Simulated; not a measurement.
# 64-atom supercell of zincblende InP, part 3 of 3

PAW.

## 4. r²SCAN single point

Input file in.yaml:

```yaml
crystal:
  lattice:
    - [11.770543, 0.000000, 0.000000]
    - [0.000000, 11.770543, 0.000000]
    - [0.000000, 0.000000, 11.770543]
  atoms:
    - { symbol: In, position: [0.000000, 0.000000, 0.000000] }
    - { symbol: In, position: [0.000000, 0.000000, 0.500000] }
    - { symbol: In, position: [0.000000, 0.500000, 0.000000] }
    - { symbol: In, position: [0.000000, 0.500000, 0.500000] }
    - { symbol: In, position: [0.500000, 0.000000, 0.000000] }
    - { symbol: In, position: [0.500000, 0.000000, 0.500000] }
    - { symbol: In, position: [0.500000, 0.500000, 0.000000] }
    - { symbol: In, position: [0.500000, 0.500000, 0.500000] }
    - { symbol: In, position: [0.250000, 0.250000, 0.000000] }
    - { symbol: In, position: [0.250000, 0.250000, 0.500000] }
    - { symbol: In, position: [0.250000, 0.750000, 0.000000] }
    - { symbol: In, position: [0.250000, 0.750000, 0.500000] }
    - { symbol: In, position: [0.750000, 0.250000, 0.000000] }
    - { symbol: In, position: [0.750000, 0.250000, 0.500000] }
    - { symbol: In, position: [0.750000, 0.750000, 0.000000] }
    - { symbol: In, position: [0.750000, 0.750000, 0.500000] }
    - { symbol: In, position: [0.250000, 0.000000, 0.250000] }
    - { symbol: In, position: [0.250000, 0.000000, 0.750000] }
    - { symbol: In, position: [0.250000, 0.500000, 0.250000] }
    - { symbol: In, position: [0.250000, 0.500000, 0.750000] }
    - { symbol: In, position: [0.750000, 0.000000, 0.250000] }
    - { symbol: In, position: [0.750000, 0.000000, 0.750000] }
    - { symbol: In, position: [0.750000, 0.500000, 0.250000] }
    - { symbol: In, position: [0.750000, 0.500000, 0.750000] }
    - { symbol: In, position: [0.000000, 0.250000, 0.250000] }
    - { symbol: In, position: [0.000000, 0.250000, 0.750000] }
    - { symbol: In, position: [0.000000, 0.750000, 0.250000] }
    - { symbol: In, position: [0.000000, 0.750000, 0.750000] }
    - { symbol: In, position: [0.500000, 0.250000, 0.250000] }
    - { symbol: In, position: [0.500000, 0.250000, 0.750000] }
    - { symbol: In, position: [0.500000, 0.750000, 0.250000] }
    - { symbol: In, position: [0.500000, 0.750000, 0.750000] }
    - { symbol: P, position: [0.125000, 0.125000, 0.125000] }
    - { symbol: P, position: [0.125000, 0.125000, 0.625000] }
    - { symbol: P, position: [0.125000, 0.625000, 0.125000] }
    - { symbol: P, position: [0.125000, 0.625000, 0.625000] }
    - { symbol: P, position: [0.625000, 0.125000, 0.125000] }
    - { symbol: P, position: [0.625000, 0.125000, 0.625000] }
    - { symbol: P, position: [0.625000, 0.625000, 0.125000] }
    - { symbol: P, position: [0.625000, 0.625000, 0.625000] }
    - { symbol: P, position: [0.375000, 0.375000, 0.125000] }
    - { symbol: P, position: [0.375000, 0.375000, 0.625000] }
    - { symbol: P, position: [0.375000, 0.875000, 0.125000] }
    - { symbol: P, position: [0.375000, 0.875000, 0.625000] }
    - { symbol: P, position: [0.875000, 0.375000, 0.125000] }
    - { symbol: P, position: [0.875000, 0.375000, 0.625000] }
    - { symbol: P, position: [0.875000, 0.875000, 0.125000] }
    - { symbol: P, position: [0.875000, 0.875000, 0.625000] }
    - { symbol: P, position: [0.375000, 0.125000, 0.375000] }
    - { symbol: P, position: [0.375000, 0.125000, 0.875000] }
    - { symbol: P, position: [0.375000, 0.625000, 0.375000] }
    - { symbol: P, position: [0.375000, 0.625000, 0.875000] }
    - { symbol: P, position: [0.875000, 0.125000, 0.375000] }
    - { symbol: P, position: [0.875000, 0.125000, 0.875000] }
    - { symbol: P, position: [0.875000, 0.625000, 0.375000] }
    - { symbol: P, position: [0.875000, 0.625000, 0.875000] }
    - { symbol: P, position: [0.125000, 0.375000, 0.375000] }
    - { symbol: P, position: [0.125000, 0.375000, 0.875000] }
    - { symbol: P, position: [0.125000, 0.875000, 0.375000] }
    - { symbol: P, position: [0.125000, 0.875000, 0.875000] }
    - { symbol: P, position: [0.625000, 0.375000, 0.375000] }
    - { symbol: P, position: [0.625000, 0.375000, 0.875000] }
    - { symbol: P, position: [0.625000, 0.875000, 0.375000] }
    - { symbol: P, position: [0.625000, 0.875000, 0.875000] }
kpoints:
  mp_grid: { grid: [1, 1, 1] }
hamiltonian:
  xc: r2scan
scf:
  occupations: { method: fermi_dirac, width: 0.01 }
output:
  forces: true
  eigenvalues: true
  populations: true
  eigenstates: { kpoints: [[0, 0, 0]], e_range: [-6.0, 6.0], localisation: true }
```

Output:

```text
Pseudopotentials: kind: paw
Functional definition: r2SCAN
  parameter k0 = 0.174
  parameter k1 = 0.065
  parameter a1 = 4.9479
  exchange = r2scan_x(k0 = k0, k1 = k1, a1 = a1)
  correlation = r2scan_c
Crystal: 64 atoms, lattice volume = 1630.758 Å³
Basis set: ecut = 500 eV, 41395 PW (Γ), exchange–correlation on 360×360×360 points (64 copies of the dense FFT grid, shifted against one another)
Bands: 352, of which v1, the nominal top of the filled ones, is band 288 counted from 1 (287 counted from 0)
Symmetry: 768 space group operations
Space group: F-43m (ITA 216), of the structure as read, at distance tolerance 1.2e-4 Å
k-points: 1
Non-local potential: In, projectors of the file, l = 0: 2, l = 1: 2, l = 2: 2, l = 3: 2
Non-local potential: P, projectors of the file, l = 0: 2, l = 1: 2, l = 2: 2
PAW form: soft (Blöchl's): semilocal exchange-correlation on the pseudo side does not see the compensation charge
PAW frozen core: In, regenerated for the run's functional (the file was generated under x = pbe(κ = 0.804, μ = 0.2195149727645171), c = pbe(β = 0.06672455060314922))
PAW frozen core: P, regenerated for the run's functional (the file was generated under x = pbe(κ = 0.804, μ = 0.2195149727645171), c = pbe(β = 0.06672455060314922))
PAW one-centre angular grid: In, 590 points (default); XC on 289 of its mesh's 2783 points in the sphere
PAW one-centre angular grid: P, 302 points (default); XC on 160 Gauss nodes
Initial density: superposition of atomic densities (neutral atoms: chi_scale 0, normalization atom), corrected by the library's trained network
Initial wavefunctions: pseudopotential atomic-orbital guess
Functional: x = r2scan, c = r2scan; τ floored in thin density (d = 2e-4 eV/Å³)
SCF iter   1: F=—  HF=-203891.718205 eV  |F-HF|=—  |Δ(HF+E_count)|=         —  Δρ=6.81e-3  dr2=4.32e-1  dr2_τ=3.77e-1  ethr=1.77e-3  ⟨swp⟩=8.0  Hψ=1250  notcnv=0  defer=53
preconditioner: auto → Resta (q_TF=auto, 2.294 Å⁻¹)  ε∞=3.5  [insulator: Δε(μ)=1.033 eV  Ē_g=14.080 eV  σ=0.010 eV  W_gap=1.00  n_scr=340 (ndim 8)  ℏωp=22.1 eV  f_vac=0.022  D(μ)=0.00/eV (n_scr^D=0)  ε∞_Penn≈3.5]
SCF iter   2: F=—  HF=-203892.077262 eV  |F-HF|=—  |Δ(HF+E_count)|=   3.59e-1  Δρ=2.98e-3  dr2=8.05e-2  dr2_τ=2.57e-3  ethr=7.50e-5  ⟨swp⟩=3.0  Hψ=707  notcnv=0  defer=56
SCF iter   3: F=—  HF=-203892.092312 eV  |F-HF|=—  |Δ(HF+E_count)|=   1.50e-2  Δρ=8.55e-4  dr2=8.14e-3  dr2_τ=1.84e-4  ethr=1.40e-5  ⟨swp⟩=3.0  Hψ=365  notcnv=0  defer=56
SCF iter   4: F=—  HF=-203892.096861 eV  |F-HF|=—  |Δ(HF+E_count)|=   4.55e-3  Δρ=1.02e-4  dr2=1.76e-4  dr2_τ=7.15e-6  ethr=1.41e-6  ⟨swp⟩=3.0  Hψ=592  notcnv=0  defer=56
SCF iter   5: F=—  HF=-203892.090974 eV  |F-HF|=—  |Δ(HF+E_count)|=   5.89e-3  Δρ=2.39e-5  dr2=9.96e-6  dr2_τ=5.88e-7  ethr=3.06e-8  ⟨swp⟩=2.0  Hψ=581  notcnv=0  defer=56
SCF iter   6: F=—  HF=-203892.092736 eV  |F-HF|=—  |Δ(HF+E_count)|=   1.76e-3  Δρ=5.43e-6  dr2=7.64e-7  dr2_τ=3.82e-8  ethr=1.73e-9  ⟨swp⟩=4.0  Hψ=711  notcnv=0  defer=56
SCF iter   7: F=-203892.092736 eV  HF=-203892.092736 eV  |F-HF|=1.46e-8  |Δ(HF+E_count)|=   4.01e-7  Δρ=1.57e-6  dr2=6.96e-8  dr2_τ=1.78e-9  ethr=1.74e-11  ⟨swp⟩=17.0  Hψ=2003  notcnv=0
SCF 1 converged in 7 iterations: F = -203892.092736 eV  dr2 = 6.96e-8
NSCF: frozen V_eff on 1 k-points
SCF converged after 7 iterations
Free energy (F): -203892.092736 eV
Harris-Foulkes:  -203892.092736 eV  (|F-HF|=1.46e-8)
Internal energy: -203892.092736 eV  (E = F + TS)
E sigma→0 (E₀):  -203892.092736 eV
Fermi energy:    7.247192 eV
--- Per-component energies (eV) ---
  E_band       = -2037.982714
  E_kinetic    = 10030.331679
  E_local      = -45044.296190  (includes V_loc(G=0)·N_el)
  E_nonlocal   = 12852.018722
  E_hartree    = 17802.028509
  E_xc         = -8285.761068
  E_vxc        = -5475.760000  (∫ρ·V_xc dr)
  E_paw        = -152372.838686  (= ΣΔE_a)
  E_vpaw       = -10330.516772  (= ΣTr[D̂ρ^β])
  E_aug_tail   = 0.000262  (compensation charges beyond the density's cutoff)
  E_vtau       = 326.155521  (kinetic-family band-sum trace: ∫τ·v_τ [+ j·A + Jᵃ·Aᵃ] dr)
  E_ewald      = -38901.566482
  E_core_change = 27.990518  (= ΣΔE_core)
  E_smearing   = -0.000000  (= −TS)
  E_closure    = -0.000000  (closes the sum)
  Σ components = -203892.092736   (vs F -203892.092736, Δ=0.00e0)
--- Forces (eV/Å), atoms counted from 1 ---
  atom   1  In    -0.00000000    -0.00000000     0.00000000
  atom   2  In    -0.00000000    -0.00000000     0.00000000
  atom   3  In    -0.00000000    -0.00000000     0.00000000
  atom   4  In     0.00000000    -0.00000000     0.00000000
  atom   5  In    -0.00000000     0.00000000     0.00000000
  atom   6  In    -0.00000000     0.00000000     0.00000000
  atom   7  In    -0.00000000     0.00000000     0.00000000
  atom   8  In    -0.00000000     0.00000000     0.00000000
  atom   9  In    -0.00000000     0.00000000     0.00000000
  atom  10  In    -0.00000000     0.00000000     0.00000000
  atom  11  In    -0.00000000     0.00000000     0.00000000
  atom  12  In    -0.00000000     0.00000000     0.00000000
  atom  13  In    -0.00000000     0.00000000     0.00000000
  atom  14  In    -0.00000000     0.00000000    -0.00000000
  atom  15  In    -0.00000000     0.00000000     0.00000000
  atom  16  In    -0.00000000     0.00000000     0.00000000
  atom  17  In    -0.00000000     0.00000000     0.00000000
  atom  18  In    -0.00000000     0.00000000     0.00000000
  atom  19  In    -0.00000000     0.00000000     0.00000000
  atom  20  In    -0.00000000     0.00000000     0.00000000
  atom  21  In    -0.00000000     0.00000000    -0.00000000
  atom  22  In    -0.00000000     0.00000000    -0.00000000
  atom  23  In    -0.00000000    -0.00000000    -0.00000000
  atom  24  In    -0.00000000     0.00000000    -0.00000000
  atom  25  In    -0.00000000    -0.00000000    -0.00000000
  atom  26  In    -0.00000000    -0.00000000    -0.00000000
  atom  27  In     0.00000000    -0.00000000     0.00000000
  atom  28  In     0.00000000    -0.00000000     0.00000000
  atom  29  In    -0.00000000     0.00000000     0.00000000
  atom  30  In    -0.00000000     0.00000000     0.00000000
  atom  31  In    -0.00000000     0.00000000     0.00000000
  atom  32  In    -0.00000000     0.00000000     0.00000000
  atom  33  P     -0.00000000    -0.00000000    -0.00000000
  atom  34  P     -0.00000000    -0.00000000    -0.00000000
  atom  35  P     -0.00000000    -0.00000000    -0.00000000
  atom  36  P     -0.00000000    -0.00000000    -0.00000000
  atom  37  P     -0.00000000     0.00000000     0.00000000
  atom  38  P     -0.00000000     0.00000000     0.00000000
  atom  39  P     -0.00000000     0.00000000    -0.00000000
  atom  40  P     -0.00000000     0.00000000    -0.00000000
  atom  41  P     -0.00000000     0.00000000    -0.00000000
  atom  42  P     -0.00000000    -0.00000000    -0.00000000
  atom  43  P     -0.00000000    -0.00000000    -0.00000000
  atom  44  P     -0.00000000    -0.00000000    -0.00000000
  atom  45  P      0.00000000    -0.00000000     0.00000000
  atom  46  P      0.00000000    -0.00000000    -0.00000000
  atom  47  P     -0.00000000    -0.00000000     0.00000000
  atom  48  P     -0.00000000    -0.00000000     0.00000000
  atom  49  P     -0.00000000     0.00000000    -0.00000000
  atom  50  P     -0.00000000     0.00000000    -0.00000000
  atom  51  P     -0.00000000    -0.00000000    -0.00000000
  atom  52  P     -0.00000000    -0.00000000    -0.00000000
  atom  53  P      0.00000000    -0.00000000     0.00000000
  atom  54  P      0.00000000    -0.00000000     0.00000000
  atom  55  P     -0.00000000    -0.00000000     0.00000000
  atom  56  P     -0.00000000    -0.00000000     0.00000000
  atom  57  P     -0.00000000     0.00000000    -0.00000000
  atom  58  P      0.00000000     0.00000000     0.00000000
  atom  59  P     -0.00000000    -0.00000000     0.00000000
  atom  60  P     -0.00000000    -0.00000000    -0.00000000
  atom  61  P     -0.00000000     0.00000000    -0.00000000
  atom  62  P     -0.00000000     0.00000000    -0.00000000
  atom  63  P     -0.00000000     0.00000000    -0.00000000
  atom  64  P     -0.00000000    -0.00000000     0.00000000
  max |Σ_I F_I| component: 5.65e-23 eV/Å
--- Band table (eV) ---
  k-point 0: bands = ["-8.2200", "-8.2200", "-8.2200", "-8.1873", "-8.1873", "-8.1873", "-8.1873", "-8.1873", "-8.1873", "-8.1515", "-8.1515", "-8.1515", "-8.1515", "-8.1474", "-8.1474", "-8.1474", "-8.1474", "-8.1474", "-8.1474", "-8.1474", "-8.1474", "-8.1474", "-8.1474", "-8.1474", "-8.1474", "-8.1349", "-8.1349", "-8.1349", "-8.1349", "-8.1349", "-8.1349", "-8.0297", "-8.0297", "-8.0297", "-7.9891", "-7.9891", "-7.9891", "-7.9891", "-7.9891", "-7.9891", "-7.9891", "-7.9891", "-7.9810", "-7.9810", "-7.9810", "-7.9810", "-7.9810", "-7.9810", "-7.9810", "-7.9810", "-7.9810", "-7.9810", "-7.9810", "-7.9810", "-7.9775", "-7.9775", "-7.9775", "-7.9775", "-7.9775", "-7.9775", "-7.9775", "-7.9775", "-7.9775", "-7.9775", "-7.9775", "-7.9775", "-7.9751", "-7.9751", "-7.9751", "-7.9751", "-7.9751", "-7.9751", "-7.9751", "-7.9751", "-7.9751", "-7.9751", "-7.9751", "-7.9751", "-7.9662", "-7.9662", "-7.9662", "-7.9662", "-7.9662", "-7.9662", "-7.9306", "-7.9306", "-7.9306", "-7.9306", "-7.9306", "-7.9306", "-7.9227", "-7.9227", "-7.9227", "-7.9227", "-7.9227", "-7.9227", "-7.9197", "-7.9197", "-7.9197", "-7.8925", "-7.8925", "-7.8925", "-7.8925", "-7.8925", "-7.8925", "-7.8899", "-7.8899", "-7.8899", "-7.8899", "-7.8899", "-7.8899", "-7.8703", "-7.8703", "-7.8703", "-7.8703", "-7.8703", "-7.8703", "-7.8703", "-7.8703", "-7.8703", "-7.8703", "-7.8703", "-7.8703", "-7.8697", "-7.8697", "-7.8642", "-7.8642", "-7.8642", "-7.8642", "-7.8642", "-7.8642", "-7.8642", "-7.8642", "-7.8642", "-7.8642", "-7.8642", "-7.8642", "-7.8561", "-7.8561", "-7.8561", "-7.8561", "-7.8561", "-7.8561", "-7.8561", "-7.8561", "-7.8541", "-7.8541", "-7.8541", "-7.8541", "-7.8541", "-7.8541", "-7.8520", "-7.8520", "-7.8520", "-7.8520", "-7.8520", "-7.8520", "-7.8341", "-7.8341", "-7.8341", "-5.2122", "-4.2861", "-4.2861", "-4.2861", "-4.2861", "-4.2861", "-4.2861", "-3.5774", "-3.5774", "-3.5774", "-3.5774", "-3.5774", "-3.5774", "-3.5774", "-3.5774", "-3.5774", "-3.5774", "-3.5774", "-3.5774", "-3.4494", "-3.4494", "-3.4494", "-3.4494", "-2.7817", "-2.7817", "-2.7817", "-2.7046", "-2.7046", "-2.7046", "-2.7046", "-2.7046", "-2.7046", "0.8603", "0.8603", "0.8603", "0.8707", "0.8707", "0.8707", "0.8707", "1.0209", "1.0209", "1.0209", "1.0209", "1.0209", "1.0209", "1.8674", "1.8674", "1.8674", "1.8674", "1.8674", "1.8674", "1.8674", "1.8674", "1.8674", "1.8674", "1.8674", "1.8674", "3.3522", "3.3522", "3.3522", "3.3522", "3.3522", "3.3522", "3.6825", "3.6825", "3.6825", "3.6825", "3.6825", "3.6825", "3.7422", "3.7422", "3.7422", "3.7422", "3.7422", "3.7422", "3.8299", "3.8299", "3.8299", "3.8299", "3.8299", "3.8299", "3.8299", "3.8299", "3.8299", "3.8299", "3.8299", "3.8299", "4.3250", "4.3250", "4.3250", "4.3250", "4.3250", "4.3250", "5.2626", "5.2626", "5.2626", "5.2626", "5.2626", "5.2626", "5.2626", "5.2626", "5.2626", "5.2626", "5.2626", "5.2626", "5.6530", "5.6530", "5.6530", "5.6530", "5.6530", "5.6530", "5.6530", "5.6530", "5.6530", "5.6530", "5.6530", "5.6530", "5.7076", "5.7076", "5.7076", "5.7076", "5.7076", "5.7076", "5.7076", "5.7076", "6.7013", "6.7013", "6.7013", "7.7821", "8.5081", "8.5081", "8.5081", "8.5081", "8.6949", "8.6949", "8.6949", "9.2150", "9.2150", "9.2150", "9.4468", "9.4468", "9.4468", "9.4468", "9.4468", "9.4468", "10.0231", "10.0231", "10.0231", "10.0231", "10.0231", "10.0231", "10.0231", "10.0231", "10.0231", "10.0231", "10.0231", "10.0231", "10.1515", "10.1515", "10.1515", "10.1515", "10.1515", "10.1515", "11.1026", "11.1026", "11.1026", "11.2509", "11.2509", "11.2509", "11.2509", "11.2509", "11.2509", "11.4246", "11.4246", "11.4246", "11.4246", "11.4246", "11.4246", "11.8190", "11.8190", "11.8190", "11.8190", "11.8190", "11.8190", "11.8190", "11.8190", "12.0981", "12.0981", "12.0981", "12.0981", "12.0981", "12.0981"]
--- Löwdin populations: 64 sites ---
  site symbol       q [e]
     0     In     12.6366
     1     In     12.6366
     2     In     12.6366
     3     In     12.6366
     4     In     12.6366
     5     In     12.6366
     6     In     12.6366
     7     In     12.6366
     8     In     12.6366
     9     In     12.6366
    10     In     12.6366
    11     In     12.6366
    12     In     12.6366
    13     In     12.6366
    14     In     12.6366
    15     In     12.6366
    16     In     12.6366
    17     In     12.6366
    18     In     12.6366
    19     In     12.6366
    20     In     12.6366
    21     In     12.6366
    22     In     12.6366
    23     In     12.6366
    24     In     12.6366
    25     In     12.6366
    26     In     12.6366
    27     In     12.6366
    28     In     12.6366
    29     In     12.6366
    30     In     12.6366
    31     In     12.6366
    32      P      5.3183
    33      P      5.3183
    34      P      5.3183
    35      P      5.3183
    36      P      5.3183
    37      P      5.3183
    38      P      5.3183
    39      P      5.3183
    40      P      5.3183
    41      P      5.3183
    42      P      5.3183
    43      P      5.3183
    44      P      5.3183
    45      P      5.3183
    46      P      5.3183
    47      P      5.3183
    48      P      5.3183
    49      P      5.3183
    50      P      5.3183
    51      P      5.3183
    52      P      5.3183
    53      P      5.3183
    54      P      5.3183
    55      P      5.3183
    56      P      5.3183
    57      P      5.3183
    58      P      5.3183
    59      P      5.3183
    60      P      5.3183
    61      P      5.3183
    62      P      5.3183
    63      P      5.3183
  spilling = 0.002506 (of n_electrons = 576.000000)
```

Run time: 6 s. Hardware: 1 × data-centre GPU with 8 threads, shared host; peak host memory 4.1 GiB.

Spacing of the frontier levels at the Γ point alone: 1.08 eV (6.701 to 7.782 eV).

Frontier states and how far they spread:

```csv
level (eV),spin,filling,atoms sharing it,main element,its share,largest atom
0.00,both,2.00,46.0,P,0.81,–
0.00,both,2.00,46.0,P,0.81,–
0.00,both,2.00,46.0,P,0.81,–
1.08,both,0.00,62.8,In,0.57,–
```

The forces are under 0.005 eV/Å at this level too; no stress was asked, so this says nothing of the cell.

## 5. Results

What follows sums up all 3 parts. Changes of volume or cell count from the first structure of part 1.

| level | time | k points | top filled to lowest empty (eV) | energy (eV/atom) | pressure (GPa) |
| --- | --- | --- | --- | --- | --- |
| PBEsol, relaxation | 6.4 s (GPU) | (½, ½, ½) | 2.21 | -3132.8810 | 0.00 |
| HSE06 | 39 s (GPU) | Γ | 1.46 | -3179.2054 | - |
| r²SCAN | 6 s (GPU) | Γ | 1.08 | -3185.8139 | - |

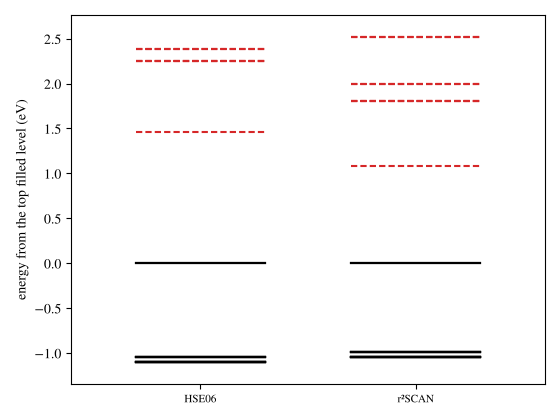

Levels near the gap by HSE06, r²SCAN: filled black, empty red and dashed.

| quantity | value |
| --- | --- |
| relaxation | 4 recorded steps, 0.01 eV gained |
| largest shift | 0.00 Å |
| relaxed cell | a = 11.771 Å, b = 11.771 Å, c = 11.771 Å, α = 90.00°, β = 90.00°, γ = 90.00° |

**What this shows.** Relaxation gains 0.01 eV and leaves the fractional positions as they were, while the volume changes by +0.4 %. At the same k points, r²SCAN gives a spacing 0.38 eV smaller than the 1.46 eV of HSE06. Rows on different k points differ by sampling as well as by level. A measured gap of In32P32 is 1.4236 eV (direct; 1.6 K; a printed reference work, data compilation); the HSE06 1.46 eV misses it by +2.9 %. Other levels miss it by -24 % (r²SCAN). The calculated gaps hold no lattice vibrations or excitons. Exact exchange costs time: HSE06 ran about 6.4 times as long as r²SCAN on the same kind of device. With one k point the spacing samples only the states that fold onto it, so it can exceed the gap over the zone.
